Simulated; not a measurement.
# wB97X/STO-3G run of GeH4 (germane)

Aim: the vertical ionisation energy of GeH4 (germane) at wB97X/STO-3G, from 2 runs. 

The calculation is run with an electronic-structure code.

32 further runs of the same task are left out: 3 that didn't finish, 29 set aside as unsound or not needed.

**What is known from experiment.**

All the values below are taken from reference works and serve as general checks on a calculation rather than fine tests.

The Ge-H bond length of the tetrahedral molecule is given as 1.5251 Å, from infrared and Raman spectroscopy [2], and as 1.527 Å [1]. The two differ by about 0.002 Å, so either can serve as the reference for a computed geometry.

The fundamentals from vibrational spectroscopy are ν1 (a1) at 2106 cm⁻¹, ν2 (e) at 930.9 cm⁻¹, ν3 (t2) at 2113.6 cm⁻¹ and ν4 (t2) at 819.3 cm⁻¹ [3]. The antisymmetric stretch is also listed at 2114 cm⁻¹ [1]. In these older values the two stretches lie about 8 cm⁻¹ apart; later high-resolution work puts them closer still, within roughly 1 cm⁻¹, so their order is a poor test of a harmonic calculation. Against a static calculation, zero-point motion lengthens the bond by roughly 0.01 Å, and anharmonicity lowers the stretching fundamentals by roughly 80 cm⁻¹ from their harmonic values.

Soft X-ray absorption shows Ge 3p excitation lines at 124.7 and 129.7 eV [4]. These compare with energies of core-excited states, not with ground-state orbital energies.

The ⁷³Ge NMR shift is −283.7 ppm relative to Me4Ge [5], probably measured in the liquid or in solution rather than in the gas, so it is only a rough guide for the free molecule; a computed counterpart needs the shielding of both molecules at the same level of theory.

Two energies call for caution. The proton affinity, for formation of GeH5⁺, is 166.2 kcal/mol from work of 1980 [6]; it is tied to the scale of its time, and the later scale is higher. The first ionisation potential is listed as 11.33 eV [6], an old onset value well above the adiabatic threshold of about 10.5 eV from later photoionisation work, and it is not a sound reference for an adiabatic calculation.

Sources

[1] a printed reference work, on XH stretching frequencies of simple hydrides
[2] a printed reference work, on gas-phase molecular structures, bond lengths and angles
[3] a printed reference work, on vibrational frequencies of small polyatomic molecules
[4] a printed reference work, on synchrotron absorption and photoionization spectroscopy of molecules
[5] a printed reference work, on NMR chemical shifts of germanium, tin and lead
[6] a printed reference work, on gas-phase ion energetics and ionization potentials

This is context; the session makes no direct comparison.

## Step 1: Starting point

GeH4: 5 atoms, total charge 0, spin state singlet. As SMILES, `[GeH4]`. Geometry: relaxed at PBE0-D4/def2-TZVP.

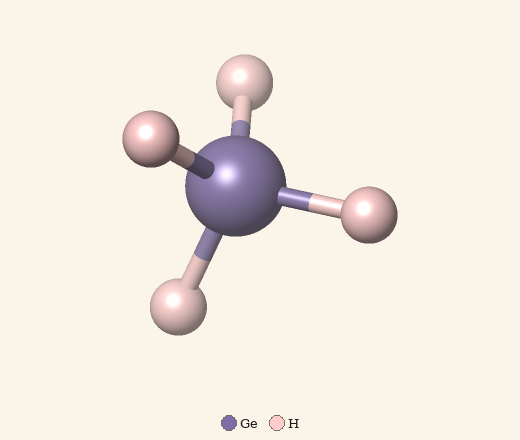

Viewed from a chosen angle; germanium purple, hydrogen pink.

## Step 2: The energy at wB97X/STO-3G

Input file molecule.yaml:

```yaml
crystal:
  periodic: [false, false, false]
  atoms:
    - {symbol: Ge, position_ang: [0.000100, 0.000100, -0.000000]}
    - {symbol: H, position_ang: [1.148100, -0.756300, 0.680600]}
    - {symbol: H, position_ang: [-1.238800, -0.030000, 0.904200]}
    - {symbol: H, position_ang: [-0.329200, -0.669100, -1.340600]}
    - {symbol: H, position_ang: [0.419800, 1.455400, -0.244100]}
basis:
  gaussian: {orbitals: STO-3G}
hamiltonian: {xc: {name: wB97X}}
accuracy: high
```

Command:

```sh
$ dft run molecule.yaml --threads 1 --pin off --max-ram 2610MiB --events-out events.jsonl --progress --plain --runs-dir runs
```

What it wrote:

```text
Warning: RAYON_NUM_THREADS=1 ignored (pool sized by the plan → 1); use --threads N
Functional definition: wB97X
  name "wB97X"
  parameter omega = 0.3/bohr
  parameter cx = 0.157706
  parameter cx1 = 0.726479
  parameter cx2 = 1.04760
  parameter cx3 = -5.70635
  parameter cx4 = 13.2794
  parameter css1 = -4.33879
  parameter css2 = 18.2308
  parameter css3 = -31.7430
  parameter css4 = 17.2901
  parameter cos1 = 2.37031
  parameter cos2 = -11.3995
  parameter cos3 = 6.58405
  parameter cos4 = -3.78132
  exchange = spin_sum(e_x_unif_sr(omega)*poly(b97_u_x, 1 - cx, cx1, cx2, cx3, cx4)) + cx*exact_x_sr(omega)
      + exact_x_lr(omega)
  correlation = spin_sum(e_c_pw_same_spin*poly(b97_u_same, 1, css1, css2, css3, css4))
      + integral(e_c_pw_opposite_spin*poly(b97_u_opposite, 1, cos1, cos2, cos3, cos4))
288 factors; integrals over basis functions are off by at most 3.8e-9 eV
110 factors; integrals over basis functions are off by at most 4.3e-10 eV
mean field evaluation 1: about -55932.8123 eV, gradient 7.6e0 eV
mean field evaluation 2: about -55933.0477 eV, gradient 1.8e0 eV
mean field evaluation 4: about -55933.0638 eV, gradient 2.3e-2 eV
mean field evaluation 8: about -55933.0227 eV, gradient 1.9e-4 eV
mean field -55933.02271047 eV, -2055.5006718454 hartree, gradient 6.0e-8 eV, S^2 0.000000; 0 other end points of the search recorded, 0 dependent functions left out
reference -55933.02270886 eV, -2055.5006717860 hartree; 18, 18 occupied and 4, 4 virtual orbitals, 288 factors
Total energy: -55933.02270886 eV, -2055.5006717860 hartree
```

Run time: 4.2 s. Hardware: 1 thread of Arm Neoverse V1, shared host; peak memory 0.22 GiB.

## Step 3: The doublet cation at the same level

Input file in.yaml:

```yaml
crystal:
  periodic: [false, false, false]
  atoms:
    - {symbol: Ge, position_ang: [0.000100, 0.000100, -0.000000]}
    - {symbol: H, position_ang: [1.148100, -0.756300, 0.680600]}
    - {symbol: H, position_ang: [-1.238800, -0.030000, 0.904200]}
    - {symbol: H, position_ang: [-0.329200, -0.669100, -1.340600]}
    - {symbol: H, position_ang: [0.419800, 1.455400, -0.244100]}
basis:
  gaussian:
    orbitals: STO-3G
total_charge: 1
magnetization:
  spin_polarized: true
  initial_magnetization: 1
hamiltonian:
  xc: {name: wB97X}
accuracy: high
```

Command:

```sh
$ dft run in.yaml --threads 1 --pin off --max-ram 2610MiB --events-out events.jsonl --progress --plain --runs-dir runs
```

What it wrote (excerpt; [...] marks lines left out):

```text
Warning: RAYON_NUM_THREADS=1 ignored (pool sized by the plan → 1); use --threads N
[... 2 set-up lines as earlier in the session ...]
[...]
      + exact_x_lr(omega)
[...]
      + integral(e_c_pw_opposite_spin*poly(b97_u_opposite, 1, cos1, cos2, cos3, cos4))
287 factors; integrals over basis functions are off by at most 3.8e-9 eV
110 factors; integrals over basis functions are off by at most 4.3e-10 eV
[...]
mean field -55922.55862295 eV, -2055.1161237216 hartree, gradient 2.5e-8 eV, S^2 0.751690; 4 other end points of the search recorded, 0 dependent functions left out
reference -55922.55862137 eV, -2055.1161236636 hartree; 18, 17 occupied and 4, 5 virtual orbitals, 287 factors
Total energy: -55922.55862137 eV, -2055.1161236636 hartree
```

It took 15 s on 1 thread of Arm Neoverse V1, shared host; peak memory 0.36 GiB.

## Step 4: What came out

At wB97X/STO-3G:

| quantity | value |
| --- | --- |
| singlet GeH4: total energy | -2055.50067 Eh |
| doublet cation: total energy | -2055.11612 Eh |
| doublet cation: ⟨S²⟩ | 0.752 |
| vertical ionisation energy (to the doublet cation) | 10.464 eV |

Removing an electron at fixed nuclei costs 10.46 eV (241 kcal/mol). In a minimal basis such a difference can be off by several eV, whatever the method.
